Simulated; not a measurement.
# SiH4 (silane): CCSD/3-21G

Aim: the energy change on altering one bond length of SiH4 (silane) at CCSD/3-21G, from 2 runs. 

Program for the calculation: unnamed code.

53 further runs of the same task are left out: 2 that didn't finish, 51 set aside as unsound or not needed.

**What is known from experiment.**

All values here are for the gas-phase molecule and come from reference works, so they suit general comparison rather than fine tests. The Si–H bond length is given as 1.480 ± 0.005 Å [3], with 1.479 Å [1] and 1.481 Å [2] beside it.

The vibrational fundamentals include the symmetric stretch ν₁ (a₁) at 2187.0 cm⁻¹, the antisymmetric stretch ν₃ (t₂) at 2190.6 cm⁻¹ and the bend ν₄ (t₂) at 914.2 cm⁻¹ [7]. Anharmonicity puts the observed stretches roughly 80 cm⁻¹ below harmonic frequencies, far more than the gap between the two.

The standard enthalpy of formation of the gas is 34.3 kJ/mol [4]; another compilation gives 8.2 kcal/mol at 298.15 K [6], which is the same value within rounding. Relative to a static reaction energy from solid silicon and H₂, zero-point motion raises the enthalpy by about 20 kJ/mol, and thermal terms at room temperature lower it by about 10 kJ/mol.

The first ionisation energy is 11.00 ± 0.02 eV [10]. This corresponds to the adiabatic threshold; vertical ionisation lies more than 1 eV higher, because the cation distorts strongly from the tetrahedral shape.

For the Si 2p core level, Rydberg series limits in soft X-ray absorption lie at 107.2 eV (2p₃/₂) and 107.8 eV (2p₁/₂) [9]. The difference of 0.6 eV is the spin-orbit splitting. Photoelectron spectroscopy gives a Si 2p binding energy of 107.1 eV [12], slightly below both limits.

Gas-kinetic measurements give Arrhenius activation energies for hydrogen abstraction. For attack by CF₃ they are 4.9 kcal/mol with SiH₄ and 6.0 kcal/mol with SiD₄; for CH₃ they are 6.9 and 8.2 kcal/mol [8]. Deuteration thus raises the activation energy by 1.1 and 1.3 kcal/mol, in the direction expected from the lower zero-point energy of the Si–D bond. These are fitted rate parameters, not classical barrier heights.

The remaining values are less secure. The bend ν₂ (e) is listed at 974.6 cm⁻¹ [7], a little above the usual value of about 970 cm⁻¹. Stretching frequencies of 2180 cm⁻¹ (symmetric) and 2183 cm⁻¹ (antisymmetric) [1] are old and several cm⁻¹ too low. A formation enthalpy of 30.54 kJ/mol [5] is likewise an older figure, below the now usual 34 kJ/mol. The average dipole polarizability of 5.44 × 10⁻²⁴ cm³ [11] is unusually high, the usual value being about 4.8 × 10⁻²⁴ cm³.

Sources

[1] a printed reference work, on XH stretching frequencies of simple hydrides
[2] a printed reference work, on equilibrium geometries of small hydride molecules
[3] a printed reference work, on bond lengths and angles of inorganic molecules
[4] a printed reference work, on standard thermodynamic data of inorganic substances
[5] a printed reference work, on standard thermochemical data of inorganic and organic substances
[6] a printed reference work, on standard thermochemical properties of inorganic compounds
[7] a printed reference work, on vibrational frequencies of small polyatomic molecules
[8] a printed reference work, on gas-phase hydrogen abstraction by radicals from silanes
[9] a printed reference work, on synchrotron absorption and photoionization spectroscopy of molecules
[10] a printed reference work, on ionisation energies of gas-phase atoms and small molecules
[11] a printed reference work, on average electric dipole polarizabilities of molecules
[12] a printed reference work, on core-level binding energies from photoelectron spectroscopy

This is context; the session makes no direct comparison.

**1. The structure to begin with**

SiH4: 5 atoms, total charge 0, spin state singlet. SMILES: `[SiH4]`. Geometry: relaxed at PBE0-D4/def2-TZVP.

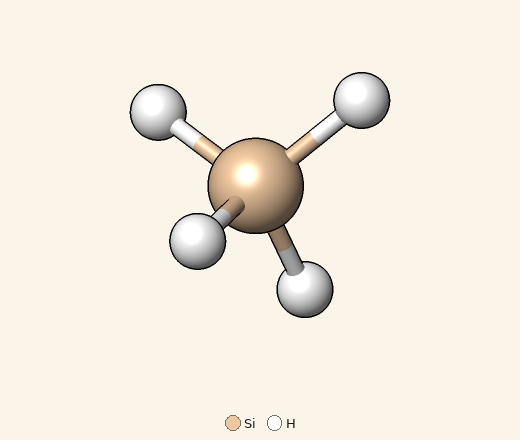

The structure, seen from a chosen angle (silicon light orange, hydrogen white).

**2. A single-point energy at CCSD/3-21G**

File input.yaml:

```yaml
crystal:
  periodic: [false, false, false]
  atoms:
    - symbol: Si
      position_ang: [-0.000000, 0.000000, -0.000100]
    - symbol: H
      position_ang: [0.967600, -0.688400, 0.890900]
    - symbol: H
      position_ang: [-1.331000, 0.044900, 0.656000]
    - symbol: H
      position_ang: [-0.105100, -0.740300, -1.282600]
    - symbol: H
      position_ang: [0.468500, 1.383800, -0.264200]
basis:
  gaussian:
    orbitals: 3-21G.json
magnetization:
  spin_polarized: false
  initial_magnetization: 0
correlation:
  method: ccsd
  frozen_orbitals: {H: 0, Si: 5}
accuracy: high
scf:
  omitted_lower_state_checks: [cluster_reference, increment]
```

The basis set 3-21G is read from a file made from the Basis Set Exchange's data (not shown).

Launch:

```sh
$ dft run input.yaml --threads 1 --pin off --max-ram 2610MiB --events-out events.jsonl --progress --plain --runs-dir runs
```

Log (excerpt; [...] marks lines left out):

```text
Warning: RAYON_NUM_THREADS=1 ignored (pool sized by the plan → 1); use --threads N
Functional definition: HF
  name "HF"
[...]
426 factors; integrals over basis functions are off by at most 2.7e-9 eV
[...]
mean field -7882.78420385 eV, -289.6869763486 hartree, gradient 2.9e-8 eV, S^2 0.000000; 0 other end points of the search recorded, 0 dependent functions left out
5 core orbitals not correlated: weight in the atoms' cores, before any rotation towards them, 1.000 or more for the frozen orbitals, at most 0.000 for the correlated occupied ones
reference -7882.78420385 eV, -289.6869763486 hartree; 4, 4 occupied and 12, 12 virtual orbitals, 426 factors
second order -1.71923759 eV of doubles, -0.00000000 eV of singles
cycle   1  -2.14425960 eV  change   -4.3e-1 eV  update   5.2e-2
[...]
cycle  17  -2.35081122 eV  change  -3.7e-10 eV  update  3.2e-10
Total energy: -7885.13501507 eV, -289.7733670674 hartree
Checks for a lower state left out: cluster_reference, increment
```

Run time: 0.14 s. Hardware: 1 thread of Arm Neoverse V1, shared host.

**3. The distorted shape**

File job.yaml:

```yaml
crystal:
  periodic: [false, false, false]
  atoms:
    - {symbol: Si, position_ang: [-0.241871, 0.172079, -0.222823]}
    - {symbol: H, position_ang: [0.967600, -0.688400, 0.890900]}
    - {symbol: H, position_ang: [-1.572871, 0.216979, 0.433277]}
    - {symbol: H, position_ang: [-0.346971, -0.568221, -1.505323]}
    - {symbol: H, position_ang: [0.226629, 1.555879, -0.486923]}
basis:
  gaussian: {orbitals: 3-21G.json}
correlation: {method: ccsd, frozen_orbitals: {H: 0, Si: 5}}
accuracy: high
scf: {omitted_lower_state_checks: [cluster_reference, increment]}
```

The basis set 3-21G is read from a file made from the Basis Set Exchange's data (not shown).

Launch:

```sh
$ dft run job.yaml --threads 1 --pin off --max-ram 2610MiB --events-out events.jsonl --progress --plain --runs-dir runs
```

Log (excerpt; [...] marks lines left out):

```text
Warning: RAYON_NUM_THREADS=1 ignored (pool sized by the plan → 1); use --threads N
[... 2 set-up lines as earlier in the session ...]
[...]
423 factors; integrals over basis functions are off by at most 2.7e-9 eV
[...]
mean field -7882.01087400 eV, -289.6585570005 hartree, gradient 4.5e-8 eV, S^2 0.000000; 0 other end points of the search recorded, 0 dependent functions left out
5 core orbitals not correlated: weight in the atoms' cores, before any rotation towards them, 1.000 or more for the frozen orbitals, at most 0.000 for the correlated occupied ones
reference -7882.01087400 eV, -289.6585570005 hartree; 4, 4 occupied and 12, 12 virtual orbitals, 423 factors
second order -1.80741757 eV of doubles, -0.00000000 eV of singles
cycle   1  -2.27131706 eV  change   -4.6e-1 eV  update   6.0e-2
[...]
cycle  16  -2.52730377 eV  change  -1.1e-11 eV  update  9.8e-10
Total energy: -7884.53817776 eV, -289.7514337008 hartree
Checks for a lower state left out: cluster_reference, increment
```

It took 0.14 s on 1 thread of Arm Neoverse V1, shared host.

**4. What came out**

Level: CCSD/3-21G, 5 core orbitals frozen.

| quantity | value |
| --- | --- |
| first shape: total energy | -289.77337 Eh |
| first shape: correlation energy (5 core orbitals frozen) | -86.4 mEh |
| first shape: T1 diagnostic | 0.008 |
| distorted shape: total energy | -289.75143 Eh |
| distorted shape: correlation energy (5 core orbitals frozen) | -92.9 mEh |
| distorted shape: T1 diagnostic | 0.010 |
| energy change with the Si1–H2 bond stretched from 1.485 to 1.856 Å | 0.597 eV |

What this shows: With the Si1–H2 bond stretched from 1.485 to 1.856 Å the energy rises by 0.60 eV (13.8 kcal/mol). The first shape isn't relaxed at this level, so the change isn't measured from a minimum.
